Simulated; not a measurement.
# B3LYP/6-31G(d) (Cartesian functions) run of GaCl3 (gallium trichloride (monomer))

Aim: the vertical ionisation energy of GaCl3 (gallium trichloride (monomer)) at B3LYP/6-31G* (Cartesian functions), from 2 runs. 

The results are computed with an electronic-structure code.

23 further runs of the same task are left out: 1 that didn't finish, 22 set aside as unsound or not needed.

**Experimental background.**

**Q: Which species do the values describe?**
A: They describe the GaCl$_3$ monomer in the gas, a planar molecule of $D_{3h}$ symmetry [2]. The vapour can also hold the chlorine-bridged dimer Ga$_2$Cl$_6$, whose bond lengths and frequencies are different and should not be compared with these.

**Q: How long is the Ga–Cl bond?**
A: Gas electron diffraction gives $2.110$ Å, a compiled value [2]. Vibrational averaging makes a diffraction distance of this kind slightly longer than the equilibrium bond length, and the more so in a hot vapour, so a calculated equilibrium length should come out somewhat shorter.

**Q: What are the vibrational frequencies?**
A: Compiled values for the gaseous monomer are $382\ \mathrm{cm^{-1}}$ for $\nu_1$ ($A_1'$), $145\ \mathrm{cm^{-1}}$ for $\nu_2$ ($A_2''$), $450\ \mathrm{cm^{-1}}$ for $\nu_3$ ($E'$) and $128\ \mathrm{cm^{-1}}$ for $\nu_4$ ($E'$) [3]. All four are old values, and that for $\nu_3$ appears to be rounded, so it is the loosest guide of the set. They are observed frequencies, not harmonic ones.

**Q: What does photoelectron spectroscopy show?**
A: Six bands are listed for the gas, with positions that are vertical ionisation energies. Four are assigned to chlorine $\pi$ orbitals, at $11.96$, $12.30$, $12.44$ and $13.20$ eV, and two to $\sigma$ bonding orbitals, at $13.96$ and $16.44$ eV [1]. The second and third bands lie only $0.14$ eV apart, so their order is a delicate matter for a calculation.

**Q: How closely should a calculation match these numbers?**
A: As compiled values, they suit a check of the general structure, the order of the modes and the pattern of ionisation energies, rather than a fine test of method.

Sources

[1] a printed reference work, on photoelectron spectra of gaseous metal halides and oxides
[2] a printed reference work, on gas-phase structures of small inorganic molecules
[3] a printed reference work, on vibrational frequencies of planar XY3 molecules and ions

The runs below aren't set against these values.

## (1) Starting point

GaCl3 has 4 atoms, charge 0, and is taken as a singlet. SMILES: `[Cl][Ga]([Cl])[Cl]`. The coordinates come from a PBE0-D4/def2-TZVP relaxation.

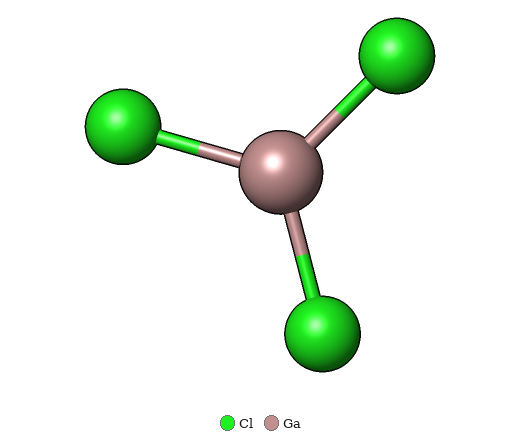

The structure, seen from a chosen angle (chlorine green, gallium pink).

## (2) A single-point energy at B3LYP/6-31G(d) (Cartesian functions)

Contents of in.yaml:

```yaml
crystal:
  periodic: [false, false, false]
  atoms:
    - symbol: Cl
      position_ang: [0.866700, 0.371400, 1.887500]
    - symbol: Ga
      position_ang: [0.013800, -0.015100, -0.005100]
    - symbol: Cl
      position_ang: [-0.090300, -1.995000, -0.731600]
    - symbol: Cl
      position_ang: [-0.734700, 1.578300, -1.171100]
basis:
  gaussian: {orbitals: "6-31G*"}
hamiltonian: {xc: {name: B3LYP}}
accuracy: high
output: {orbitals: {seedname: orbitals}}
```

Launch:

```console
$ dft run in.yaml --threads 1 --pin off --max-ram 3480MiB --events-out events.jsonl --progress --plain --runs-dir runs
```

Output:

```text
Warning: RAYON_NUM_THREADS=1 ignored (pool sized by the plan → 1); use --threads N
Functional definition: B3LYP
  name "B3LYP"
  parameter a0 = 0.2
  parameter ax = 0.72
  parameter ac = 0.81
  exchange = (1 - a0 - ax)*slater_x + ax*b88_x + a0*exact_x
  correlation = (1 - ac)*vwn_rpa_c + ac*lyp_c
1724 factors; integrals over basis functions are off by at most 4.4e-9 eV
mean field evaluation 1: about -89942.2561 eV, gradient 2.9e1 eV
mean field evaluation 2: about -89940.5462 eV, gradient 4.5e1 eV
mean field evaluation 4: about -89943.9327 eV, gradient 4.3e-1 eV
mean field evaluation 8: about -89943.9569 eV, gradient 3.0e-2 eV
mean field evaluation 16: about -89943.9569 eV, gradient 4.4e-7 eV
mean field -89943.95694567 eV, -3305.3794515498 hartree, gradient 4.6e-8 eV, S^2 0.000000; 0 other end points of the search recorded, 0 dependent functions left out
reference -89943.95698400 eV, -3305.3794529582 hartree; 41, 41 occupied and 51, 51 virtual orbitals, 1724 factors
Total energy: -89943.95698400 eV, -3305.3794529582 hartree
```

Wall time 17 s (1 thread of Arm Neoverse N1, shared host); peak memory 0.34 GiB.

## (3) The doublet cation, same level

Contents of input.yaml:

```yaml
crystal:
  periodic: [false, false, false]
  atoms:
    - {symbol: Cl, position_ang: [0.866700, 0.371400, 1.887500]}
    - {symbol: Ga, position_ang: [0.013800, -0.015100, -0.005100]}
    - {symbol: Cl, position_ang: [-0.090300, -1.995000, -0.731600]}
    - {symbol: Cl, position_ang: [-0.734700, 1.578300, -1.171100]}
basis:
  gaussian:
    orbitals: "6-31G*"
accuracy: high
total_charge: 1
magnetization:
  spin_polarized: true
  initial_magnetization: 1
output: {orbitals: {seedname: orbitals}}
hamiltonian:
  xc: {name: B3LYP}
```

Launch:

```console
$ dft run input.yaml --threads 1 --pin off --max-ram 3480MiB --events-out events.jsonl --progress --plain --runs-dir runs
```

Output:

```text
Warning: RAYON_NUM_THREADS=1 ignored (pool sized by the plan → 1); use --threads N
[... 7 set-up lines as earlier in the session ...]
1722 factors; integrals over basis functions are off by at most 4.4e-9 eV
mean field evaluation 1: about -89930.4416 eV, gradient 2.2e1 eV
mean field evaluation 2: about -89929.4607 eV, gradient 3.0e1 eV
mean field evaluation 4: about -89932.5566 eV, gradient 4.2e-1 eV
mean field evaluation 8: about -89932.5810 eV, gradient 3.2e-1 eV
mean field evaluation 16: about -89932.5817 eV, gradient 2.3e-4 eV
mean field evaluation 32: about -89931.8437 eV, gradient 6.0e0 eV
mean field evaluation 64: about -89932.2448 eV, gradient 3.2e-1 eV
mean field -89932.58170184 eV, -3304.9614190492 hartree, gradient 4.1e-8 eV, S^2 0.753787; 10 other end points of the search recorded, 0 dependent functions left out
reference -89932.58174117 eV, -3304.9614204948 hartree; 41, 40 occupied and 51, 52 virtual orbitals, 1722 factors
Total energy: -89932.58174117 eV, -3304.9614204948 hartree
```

It took 77 s on 1 thread of Arm Neoverse N1, shared host; peak memory 0.72 GiB.

## (4) Results

At B3LYP/6-31G* (Cartesian functions):

| quantity | value |
| --- | --- |
| singlet GaCl3: total energy | -3305.37945 Eh |
| singlet GaCl3: HOMO energy | -9.12 eV |
| singlet GaCl3: LUMO energy | -2.41 eV |
| singlet GaCl3: HOMO–LUMO gap | 6.71 eV |
| doublet cation: total energy | -3304.96142 Eh |
| doublet cation: HOMO energy (highest over α and β) | -14.88 eV |
| doublet cation: LUMO energy (lowest over α and β) | -13.63 eV |
| doublet cation: ⟨S²⟩ | 0.754 |
| vertical ionisation energy (to the doublet cation) | 11.375 eV |

What this shows: The vertical ionisation energy comes to 11.38 eV (1098 kJ/mol). −ε(HOMO) before ionisation, 9.12 eV, is 2.25 eV below this ionisation energy.
